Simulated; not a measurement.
# AsH3 (arsine): levels of theory compared

Aim: a comparison of 6 runs (PBE0/STO-3G, SVWN5/STO-3G, MP2/STO-3G, UMP2/STO-3G, CCSD(T)/STO-3G, FCI/STO-3G) of AsH3 (arsine). 

The calculation is run with an electronic-structure code.

29 further runs of the same task are left out: 1 that didn't finish, 28 set aside as unsound or not needed.

**What is known from experiment.**

The values below, all compiled in reference works, refer to gaseous AsH₃ unless AsD₃ is named. The equilibrium As–H distance from microwave and infrared spectroscopy is 1.511 Å, with an equilibrium H–As–H angle of 92.1° [7]; this geometry is the direct counterpart of an optimised structure. Other compiled distances are 152 pm [6] and 1.5192 ± 0.002 Å, the latter being the lower end of a reported range [5]. Other values for the angle are 91.8° [8] and 91.6° [9]. A rotational constant of 3.723 cm⁻¹ is also listed [15], but it is an old value and lies below the usual B₀, near 3.75 cm⁻¹. The dipole moment is given as 0.22 D [13], which agrees with the usual value, and as 0.20 D [14], which is slightly low. The ⁷⁵As quadrupole coupling constant e²Qq is −160.1 ± 0.4 MHz in AsH₃ and −165.9 ± 0.4 MHz in AsD₃ [13]. Both are old values, and later work on AsH₃ gives a magnitude larger by roughly 2 to 3 MHz, well outside the quoted uncertainty.

The fundamentals of AsH₃ are listed as ν₁ = 2116, ν₂ = 905, ν₃ = 2123 and ν₄ = 1003 cm⁻¹ [13]. A second set, from infrared and Raman spectra of the gas, has ν₁ = 2122, ν₂ = 906 and ν₄ = 1005 cm⁻¹ [12]. For ν₁ the lower value is the closer to modern work, while both values of ν₄ are a few cm⁻¹ too high. For AsD₃ the fundamentals are ν₁ = 1523, ν₂ = 660, ν₃ = 1529 and ν₄ = 714 cm⁻¹ [13]. Anharmonicity matters most for the stretches: harmonic frequencies should lie above the observed ones by roughly 90 cm⁻¹ in AsH₃ and by about half as much in AsD₃. Ultraviolet photoelectron spectroscopy gives two sets of energies for ionisation from the 2a₁ orbital, which leaves the ion in its ²A₁ state. The adiabatic values are 9.89 ± 0.01 and 10.06 ± 0.03 eV, and the vertical ones 10.51 ± 0.01 and 10.58 ± 0.02 eV [11]. The adiabatic pair thus differs by 0.17 eV, far more than the stated uncertainties. For the ²E ion state the adiabatic and vertical energies are 11.9 ± 0.1 and 12.9 ± 0.1 eV [11]. The ultraviolet absorption of the neutral molecule has a maximum at 183 nm [10]. The enthalpy of formation from the elements at 298 K is 15.88 kcal/mol [1], also given as 15.9 kcal/mol [2]; at 0 K it is 17.70 kcal/mol [3]. The standard molar entropy at 298.15 K is 222.78 J/(mol K) [4]. The dissociation energy of the H₂As–H bond is listed as 319.2 kJ/mol [10], which is best read as a bond enthalpy near room temperature. A static well depth would be higher by roughly 20 kJ/mol, mainly because zero-point energy is lost when the bond breaks.

Sources

[1] a printed reference work, on standard thermochemical properties of inorganic compounds
[2] a printed reference work, on standard thermodynamic properties of elements and inorganic compounds
[3] a printed reference work, on standard thermochemical data for arsenic and barium compounds
[4] a printed reference work, on thermodynamic functions of common elements and compounds
[5] a printed reference work, on bonding and structure of organoarsenic and organoantimony compounds
[6] a printed reference work, on bonding and hybridisation in main-group hydrides
[7] a printed reference work, on gas-phase structures of small inorganic molecules
[8] a printed reference work, on bond lengths and angles of gas-phase molecules
[9] a printed reference work, on XH stretching frequencies of simple hydrides
[10] a printed reference work, on structure and properties of AH3 type molecules
[11] a printed reference work, on ultraviolet photoelectron ionization energies of small molecules
[12] a printed reference work, on spectroscopy and analysis of organoarsenic and related compounds
[13] a printed reference work, on properties of arsenic, antimony and bismuth trihydrides
[14] a printed reference work, on dipole moments and liquid properties of inorganic substances
[15] a printed reference work, on rotational constants and geometries of four-atomic molecules

This is context; the session makes no direct comparison.

## 1. The system as given

AsH3 has 4 atoms, charge 0, and is taken as a singlet. As SMILES, `[AsH3]`. The H4–As1 distance was set to 1.902 Å, away from the relaxed value.

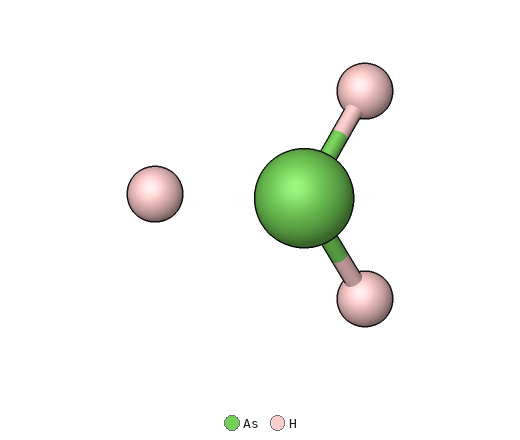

The structure, seen from a chosen angle (arsenic green, hydrogen pink).

## 2. The energy at PBE0/STO-3G (run 1)

Contents of molecule.yaml:

```yaml
crystal:
  periodic: [false, false, false]
  atoms:
    - symbol: As
      position_ang: [-0.503196, 0.712603, -0.238886]
    - symbol: H
      position_ang: [0.062504, 0.855303, 1.166514]
    - symbol: H
      position_ang: [-1.355396, -0.480497, 0.168214]
    - symbol: H
      position_ang: [0.933900, -0.412500, -0.774500]
basis:
  gaussian:
    orbitals: STO-3G
magnetization:
  spin_polarized: false
hamiltonian:
  xc: {name: PBE0}
accuracy: high
```

Launch:

```
$ dft run molecule.yaml --threads 1 --pin off --max-ram 2610MiB --events-out events.jsonl --progress --plain --runs-dir runs
```

Log:

```text
Warning: RAYON_NUM_THREADS=1 ignored (pool sized by the plan → 1); use --threads N
Functional definition: PBE0
  name "PBE0"
  parameter a = 0.25
  parameter kappa = 0.804
  parameter beta = 0.06672455060314922
  exchange = (1 - a)*pbe_x(kappa = kappa, mu = beta*pi^2/3) + a*exact_x
  correlation = pbe_c(beta = beta)
260 factors; integrals over basis functions are off by at most 6.9e-9 eV
mean field evaluation 1: about -60194.4721 eV, gradient 3.7e0 eV
mean field evaluation 2: about -60194.4796 eV, gradient 3.2e0 eV
mean field evaluation 4: about -60194.5376 eV, gradient 1.8e-2 eV
mean field evaluation 8: about -60194.5010 eV, gradient 6.8e-4 eV
mean field -60194.50097354 eV, -2212.1071094793 hartree, gradient 3.9e-9 eV, S^2 0.000000; 0 other end points of the search recorded, 0 dependent functions left out
reference -60194.50097475 eV, -2212.1071095238 hartree; 18, 18 occupied and 3, 3 virtual orbitals, 260 factors
Total energy: -60194.50097475 eV, -2212.1071095238 hartree
```

Wall time 0.58 s (1 thread of Intel Xeon Platinum 8488C (Sapphire Rapids), shared host).

## 3. A single-point energy at SVWN5/STO-3G (run 2)

Contents of in.yaml:

```yaml
crystal:
  periodic: [false, false, false]
  atoms:
    - symbol: As
      position_ang: [-0.503196, 0.712603, -0.238886]
    - symbol: H
      position_ang: [0.062504, 0.855303, 1.166514]
    - symbol: H
      position_ang: [-1.355396, -0.480497, 0.168214]
    - symbol: H
      position_ang: [0.933900, -0.412500, -0.774500]
basis:
  gaussian:
    orbitals: STO-3G
hamiltonian:
  xc: {name: SVWN5}
accuracy: high
```

Launch:

```
$ dft run in.yaml --threads 1 --pin off --max-ram 2610MiB --events-out events.jsonl --progress --plain --runs-dir runs
```

Log:

```text
Warning: RAYON_NUM_THREADS=1 ignored (pool sized by the plan → 1); use --threads N
Functional definition: SVWN5
  name "SVWN5"
  exchange = slater_x
  correlation = vwn5_c
260 factors; integrals over basis functions are off by at most 6.9e-9 eV
mean field evaluation 1: about -60103.9930 eV, gradient 5.8e0 eV
mean field evaluation 2: about -60103.9142 eV, gradient 6.4e0 eV
mean field evaluation 4: about -60104.1232 eV, gradient 1.6e-1 eV
mean field evaluation 8: about -60104.0720 eV, gradient 1.9e-3 eV
mean field -60104.07200193 eV, -2208.7839060677 hartree, gradient 8.7e-8 eV, S^2 0.000000; 0 other end points of the search recorded, 0 dependent functions left out
reference -60104.07200350 eV, -2208.7839061253 hartree; 18, 18 occupied and 3, 3 virtual orbitals, 260 factors
Total energy: -60104.07200350 eV, -2208.7839061253 hartree
```

Run time: 0.4 s. Hardware: 1 thread of Intel Xeon Platinum 8488C (Sapphire Rapids), shared host.

## 4. The energy at MP2/STO-3G (run 3)

Contents of in.yaml:

```yaml
crystal:
  periodic: [false, false, false]
  atoms:
    - {symbol: As, position_ang: [-0.503196, 0.712603, -0.238886]}
    - {symbol: H, position_ang: [0.062504, 0.855303, 1.166514]}
    - {symbol: H, position_ang: [-1.355396, -0.480497, 0.168214]}
    - {symbol: H, position_ang: [0.933900, -0.412500, -0.774500]}
basis:
  gaussian: {orbitals: STO-3G}
correlation: {method: mp2, frozen_orbitals: {As: 9, H: 0}}
accuracy: high
```

Launch:

```
$ dft run in.yaml --threads 1 --pin off --max-ram 2610MiB --events-out events.jsonl --progress --plain --runs-dir runs
```

Log:

```text
Warning: RAYON_NUM_THREADS=1 ignored (pool sized by the plan → 1); use --threads N
Functional definition: HF
  name "HF"
  exchange = exact_x
  correlation = 0
260 factors; integrals over basis functions are off by at most 6.9e-9 eV
mean field evaluation 1: about -60162.8800 eV, gradient 4.1e0 eV
mean field evaluation 2: about -60162.8822 eV, gradient 4.1e0 eV
mean field evaluation 4: about -60162.9731 eV, gradient 2.1e-1 eV
mean field evaluation 8: about -60162.9735 eV, gradient 3.9e-6 eV
mean field -60162.97346772 eV, -2210.9484950107 hartree, gradient 9.8e-9 eV, S^2 0.000000; 0 other end points of the search recorded, 0 dependent functions left out
9 core orbitals not correlated: weight in the atoms' cores, before any rotation towards them, 1.000 or more for the frozen orbitals, at most 0.000 for the correlated occupied ones
reference -60162.97346772 eV, -2210.9484950107 hartree; 9, 9 occupied and 3, 3 virtual orbitals, 260 factors
second order -1.33771381 eV of doubles, -0.00000000 eV of singles
Total energy: -60164.31118153 eV, -2210.9976550865 hartree
```

It took 0.12 s on 1 thread of Intel Xeon Platinum 8488C (Sapphire Rapids), shared host.

Runs 4 to 5 aren't shown in full; the table further down has their settings and results.

## 5. A single-point energy at FCI/STO-3G (run 6)

Contents of job.yaml:

```yaml
crystal:
  periodic: [false, false, false]
  atoms:
    - symbol: As
      position_ang: [-0.503196, 0.712603, -0.238886]
    - symbol: H
      position_ang: [0.062504, 0.855303, 1.166514]
    - symbol: H
      position_ang: [-1.355396, -0.480497, 0.168214]
    - symbol: H
      position_ang: [0.933900, -0.412500, -0.774500]
basis:
  gaussian:
    orbitals: STO-3G
correlation:
  method: fci
  frozen_orbitals: {As: 9, H: 0}
accuracy: high
```

Launch:

```
$ dft run job.yaml --threads 1 --pin off --max-ram 2610MiB --events-out events.jsonl --progress --plain --runs-dir runs
```

Log:

```text
Warning: RAYON_NUM_THREADS=1 ignored (pool sized by the plan → 1); use --threads N
Functional definition: HF
  name "HF"
  exchange = exact_x
  correlation = 0
260 factors; integrals over basis functions are off by at most 6.9e-9 eV
mean field evaluation 1: about -60162.8800 eV, gradient 4.1e0 eV
mean field evaluation 2: about -60162.8822 eV, gradient 4.1e0 eV
mean field evaluation 4: about -60162.9731 eV, gradient 2.1e-1 eV
mean field evaluation 8: about -60162.9735 eV, gradient 3.9e-6 eV
mean field -60162.97346772 eV, -2210.9484950107 hartree, gradient 9.8e-9 eV, S^2 0.000000; 0 other end points of the search recorded, 0 dependent functions left out
9 core orbitals not correlated: weight in the atoms' cores, before any rotation towards them, 1.000 or more for the frozen orbitals, at most 0.000 for the correlated occupied ones
reference -60162.97346772 eV, -2210.9484950107 hartree; 9, 9 occupied and 3, 3 virtual orbitals, 260 factors
state -60165.11443604 eV, -2211.0271741454 hartree
Total energy: -60165.11443604 eV, -2211.0271741454 hartree
```

It took 0.3 s on 1 thread of Intel Xeon Platinum 8488C (Sapphire Rapids), shared host.

## 6. Overview of the runs

| run | level | frozen core orbitals | energy (Eh) | wall time |
| --- | --- | --- | --- | --- |
| 1 | PBE0/STO-3G | – | -2212.107110 | 0.58 s |
| 2 | SVWN5/STO-3G | – | -2208.783906 | 0.4 s |
| 3 | MP2/STO-3G | 9 | -2210.997655 | 0.12 s |
| 4 | UMP2/STO-3G | 9 | -2210.997655 | 0.16 s |
| 5 | CCSD(T)/STO-3G | 9 | -2211.027122 | 0.16 s |
| 6 | FCI/STO-3G | 9 | -2211.027174 | 0.3 s |

## 7. Summary of results

| quantity | value |
| --- | --- |
| run 6: total energy | -2211.02717 Eh |
| run 6: correlation energy (9 core orbitals frozen) | -78.7 mEh |

**Reading.** Against full CI in this basis: MP2 +29.5 mEh; UMP2 +29.5 mEh; CCSD(T) +0.1 mEh. Totals of different functionals can't be ranked against each other. In runs 1, 2, 3, 4, 5, 6 the basis is minimal, so the values are rough. All runs together took 1.7 s, the longest 0.58 s.
